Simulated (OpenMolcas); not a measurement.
**One shape, several levels: PH (SMILES [PH])**

Aim: a comparison of 4 runs (UHF/pcseg-0, UM06-2X/pcseg-0, ROMP2/pcseg-0, ROCCSD(T)/pcseg-0) of PH. 

The calculation is run with OpenMolcas 26.06.

**Experimental background.**

The values here are for the free PH radical in the gas phase and its deuterated form PD, all taken from reference works. For the X ³Σ⁻ ground state, an equilibrium P–H bond length of 1.422 Å is tabulated [2]. Rotational analysis of the emission bands of ³¹P²H gives r₀ = 1.429 Å in the same state and 1.461 Å in the excited A ³Π state [3], so the bond lengthens by 0.032 Å on excitation. The r₀ values are effective lengths for the lowest vibrational level and include zero-point motion, which makes them longer than the equilibrium length by roughly 0.01 Å.

The rotational constants B₀, from the electronic emission spectrum, are 8.412 cm⁻¹ (X ³Σ⁻) and 8.025 cm⁻¹ (A ³Π) for ³¹P¹H, and 4.363 and 4.175 cm⁻¹ for the same two states of ³¹P²H [3]. Deuteration nearly halves B₀ because it almost doubles the reduced mass, while the drop from X to A in both isotopologues reflects the longer bond of the excited state. These constants also refer to the lowest vibrational level, and so lie slightly below the equilibrium constants.

The harmonic frequency ωₑ of the ground state is tabulated as 2380 cm⁻¹ [2], but this is an old value, and later measurements give about 2365 cm⁻¹. The electron affinity of the neutral radical is 1.03 eV [1].

Sources

[1] a printed reference work, on molecular dipole moments, polarizabilities and electron affinities
[2] a printed reference work, on ab initio calculations of small molecule properties
[3] a printed reference work, on spectroscopic constants of diatomic molecules

The runs below aren't set against these values.

## Step 1: The system as given

PH: 2 atoms, total charge 0, spin state triplet. SMILES: `[PH]`. The P1–H2 distance was set to 1.785 Å, away from the relaxed value.

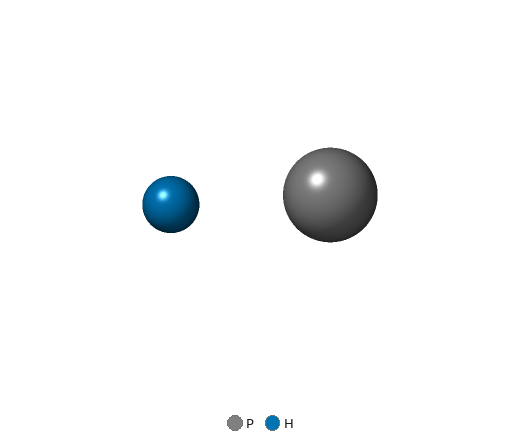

Viewed from a chosen angle; phosphorus grey, hydrogen blue.

## Step 2: The energy at UHF/pcseg-0 (run 1)

Input file geom.xyz:

```xyz
2

P      0.000000     0.000000    -0.371720
H      0.000000     0.000000     1.413680
```

Input file test.inp:

```
&gateway
 baslib
 $CurrDir
 coord
 geom.xyz
 basis
 pcseg-0
 group
 NoSym

&seward

&scf
 uhf
 spin
 3
 thresholds
 1e-10 1e-07 1e-07 1e-05
 prorbitals
 1 1
```

The basis set pcseg-0 is read from a file made from the Basis Set Exchange's data (not shown).

On the command line:

```console
$ export MOLCAS_MEM=1860
$ pymolcas test.inp > test.log
```

Standard output:

```text
--- Start Module: gateway ---
[...]
--- Stop Module: gateway /rc=_RC_ALL_IS_WELL_ ---
--- Start Module: seward ---
[...]
      Basis functions           15
--- Stop Module: seward /rc=_RC_ALL_IS_WELL_ ---
--- Start Module: scf ---
[...]
       Convergence after  18 Iterations
[...]
::    Total SCF energy                               -340.8226730670
[...]
      Total spin, S                                     1.0397863096
[...]
      Total electronic charge=   16.000000
      Total            charge=   -0.000000
[...]
      Dipole Moment (debye):
      Origin of the operator (angstrom)=    0.0000    0.0000   -0.3155
                   X= -1.5972E-15               Y=  1.7874E-15               Z=  2.3358E-01           Total=  2.3358E-01
      Quadrupole Moment (debye*angstrom):
[...]
--- Stop Module: scf /rc=_RC_ALL_IS_WELL_ ---
[...]
```

It took 1.6 s on 1 thread of Arm Neoverse V2, shared host; peak memory 0.37 GiB.

## Step 3: A single-point energy at UM06-2X/pcseg-0 (run 2)

geom.xyz is that of step 2.

Input file test.input:

```
* HP Kohn-Sham DFT

&GATEWAY
  BasLib = $CurrDir
  Coord = geom.xyz
  Basis = pcseg-0
  Group = NoSym

&SEWARD
  GridInput
  Grid=UltraFine
  End of Grid

&SCF
  UHF
  Spin = 3
  KSDFT = M062X
  Thresholds = 1e-10 1e-07 1e-07 1e-05
  PrOrbitals = 1 1
```

The basis set pcseg-0 is read from a file made from the Basis Set Exchange's data (not shown).

On the command line:

```console
$ export MOLCAS_MEM=1860
$ pymolcas test.input > test.log
```

Standard output:

```text
--- Start Module: gateway ---
[...]
--- Stop Module: gateway /rc=_RC_ALL_IS_WELL_ ---
--- Start Module: seward ---
[...]
      Basis functions           15
--- Stop Module: seward /rc=_RC_ALL_IS_WELL_ ---
--- Start Module: scf ---
[...]
       Convergence after  15 Iterations
[...]
::    Total KS-DFT energy                            -341.4240659782
[...]
      Total spin, S                                     1.0058833893
[...]
      Total electronic charge=   16.000000
      Total            charge=   -0.000000
[...]
      Dipole Moment (debye):
      Origin of the operator (angstrom)=    0.0000    0.0000   -0.3155
                   X= -3.7699E-16               Y=  3.2951E-15               Z=  2.1331E-01           Total=  2.1331E-01
      Quadrupole Moment (debye*angstrom):
[...]
--- Stop Module: scf /rc=_RC_ALL_IS_WELL_ ---
[...]
```

Run time: 4.2 s. Hardware: 1 thread of Arm Neoverse V2, shared host; peak memory 0.37 GiB.

## Step 4: The energy at ROMP2/pcseg-0 (run 3)

geom.xyz is that of step 3.

Input file test.input:

```
* HP ROMP2
&GATEWAY
BasLib
$CurrDir
Coord
geom.xyz
Basis
pcseg-0
Group
NoSym
&SEWARD
&SCF
UHF
Spin
3
Thresholds
1e-10 1e-07 1e-07 1e-05
PrOrbitals
1 1
&RASSCF
FileOrb
$Project.UnaOrb
Spin
3
Nactel
2 0 0
Inactive
7
Ras2
2
OutOrbitals
Canonical
OrbListing
Nothing
&CASPT2
IPEA
0.0
Frozen
5
```

The basis set pcseg-0 is read from a file made from the Basis Set Exchange's data (not shown).

On the command line:

```console
$ export MOLCAS_MEM=1860
$ pymolcas test.input > test.log
```

Standard output:

```text
--- Start Module: gateway ---
[...]
--- Stop Module: gateway /rc=_RC_ALL_IS_WELL_ ---
[...]
      Basis functions           15
[...]
       Convergence after  18 Iterations
[...]
::    Total SCF energy                               -340.8226730670
[...]
      Total spin, S                                     1.0397863096
[...]
--- Start Module: rasscf ---
[...]
      Number of active orbitals                  2
[...]
      Spin quantum number                      1.0
[...]
      Active orbitals                            2
[...]
      Number of CSFs                             1
[...]
      Number of root(s) required                 1
[...]
      Convergence after  7 iterations
[...]
      printout of CI-coefficients larger than  0.05 for root  1
      energy=    -340.817531
      conf/sym  11     Coeff  Weight
             1  uu   1.00000 1.00000
      Natural orbitals and occupation numbers for root  1
      sym 1:   1.000000   1.000000
      ************************************************************************************************************************
      *                                                    Final results                                                     *
[...]
::    RASSCF root number  1 Total energy:   -340.81753070
[...]
      Total electronic charge=   16.000000
      Total            charge=   -0.000000
[...]
      Dipole Moment (debye):
      Origin of the operator (angstrom)=    0.0000    0.0000   -0.3155
                   X= -7.2117E-15               Y= -1.5145E-14               Z=  1.1065E-01           Total=  1.1065E-01
      Quadrupole Moment (debye*angstrom):
[...]
--- Stop Module: rasscf /rc=_RC_ALL_IS_WELL_ ---
--- Start Module: caspt2 ---
[...]
 ###    WARNING: User changed nr of frozen orbitals.                         ###
 ###############################################################################
[...]
      E2 (Variational):          -0.0374172879
      Total energy:            -340.8549479869
[...]
      Reference weight:           0.97684
[...]
::    CASPT2 Root  1     Total energy:   -340.85494799
[...]
--- Stop Module: caspt2 /rc=_RC_ALL_IS_WELL_ ---
[...]
```

Wall time 2.1 s (1 thread of Arm Neoverse V2, shared host); peak memory 0.37 GiB.

## Step 5: The energy at ROCCSD(T)/pcseg-0 (run 4)

geom.xyz is that of step 4.

Input file test.inp:

```
&GATEWAY
BasLib
$CurrDir
Coord
geom.xyz
Basis
pcseg-0
Group
NoSym
&SEWARD
&SCF
UHF
Spin
3
Thresholds
1e-10 1e-07 1e-07 1e-05
PrOrbitals
1 1
&RASSCF
FileOrb
$Project.UnaOrb
Spin
3
Nactel
2 0 0
Inactive
7
Ras2
2
OutOrbitals
Canonical
OrbListing
Nothing
&MOTRA
JobIph
Frozen
5
&CCSDT
CCT
Triples
3
Iterations
80
Accuracy
1e-08
Extrapolation
5 4
```

The basis set pcseg-0 is read from a file made from the Basis Set Exchange's data (not shown).

On the command line:

```console
$ export MOLCAS_MEM=1860
$ pymolcas test.inp > test.log
```

Standard output:

```text
--- Start Module: gateway ---
[...]
--- Stop Module: gateway /rc=_RC_ALL_IS_WELL_ ---
[...]
      Basis functions           15
[...]
       Convergence after  18 Iterations
[...]
::    Total SCF energy                               -340.8226730670
[...]
      Total spin, S                                     1.0397863096
[...]
      Number of active orbitals                  2
[...]
      Spin quantum number                      1.0
[...]
      Active orbitals                            2
[...]
      Number of CSFs                             1
[...]
      Number of root(s) required                 1
[...]
      Convergence after  7 iterations
[...]
      printout of CI-coefficients larger than  0.05 for root  1
      energy=    -340.817531
      conf/sym  11     Coeff  Weight
             1  uu   1.00000 1.00000
      Natural orbitals and occupation numbers for root  1
      sym 1:   1.000000   1.000000
      ************************************************************************************************************************
      *                                                    Final results                                                     *
[...]
::    RASSCF root number  1 Total energy:   -340.81753070
[...]
      Total electronic charge=   16.000000
      Total            charge=   -0.000000
[...]
      Dipole Moment (debye):
      Origin of the operator (angstrom)=    0.0000    0.0000   -0.3155
                   X= -7.2117E-15               Y= -1.5145E-14               Z=  1.1065E-01           Total=  1.1065E-01
      Quadrupole Moment (debye*angstrom):
[...]
--- Start Module: motra ---
[...]
      *** WARNING: Default frozen orbitals is overwritten by user input.
      *** Default values:   5
[...]
--- Stop Module: motra /rc=_RC_ALL_IS_WELL_ ---
--- Start Module: ccsdt ---
[...]
      Convergence after                    17  Iterations
      Total energy (diff) :    -340.87004670       0.00000001
[...]
 METHOD                       : CCSD+T(CCSD)+<T3(1)WT1>+<T3(1)UT2> = CCSD(T)
[...]
       CCSD     =      -340.8700467044465
[...]
--- Stop Module: ccsdt /rc=_RC_ALL_IS_WELL_ ---
[...]
```

Run time: 2.2 s. Hardware: 1 thread of Arm Neoverse V2, shared host; peak memory 0.37 GiB.

## Step 6: The series

```tsv
run	level	integration grid	frozen core orbitals	energy (Eh)	wall time
1	UHF/pcseg-0	–	–	-340.822673	1.6 s
2	UM06-2X/pcseg-0	UltraFine	–	-341.424066	4.2 s
3	ROMP2/pcseg-0	–	5	-340.854948	2.1 s
4	ROCCSD(T)/pcseg-0	–	5	-340.870558	2.2 s
```

## Step 7: Summary of results

| quantity | value |
| --- | --- |
| run 4: total energy | -340.87056 Eh |
| run 4: (T) correction | -0.51 mEh |

What this shows: Spin contamination of the reference: run 1 ⟨S²⟩ = 2.12. All runs together took 10 s, the longest 4.2 s.
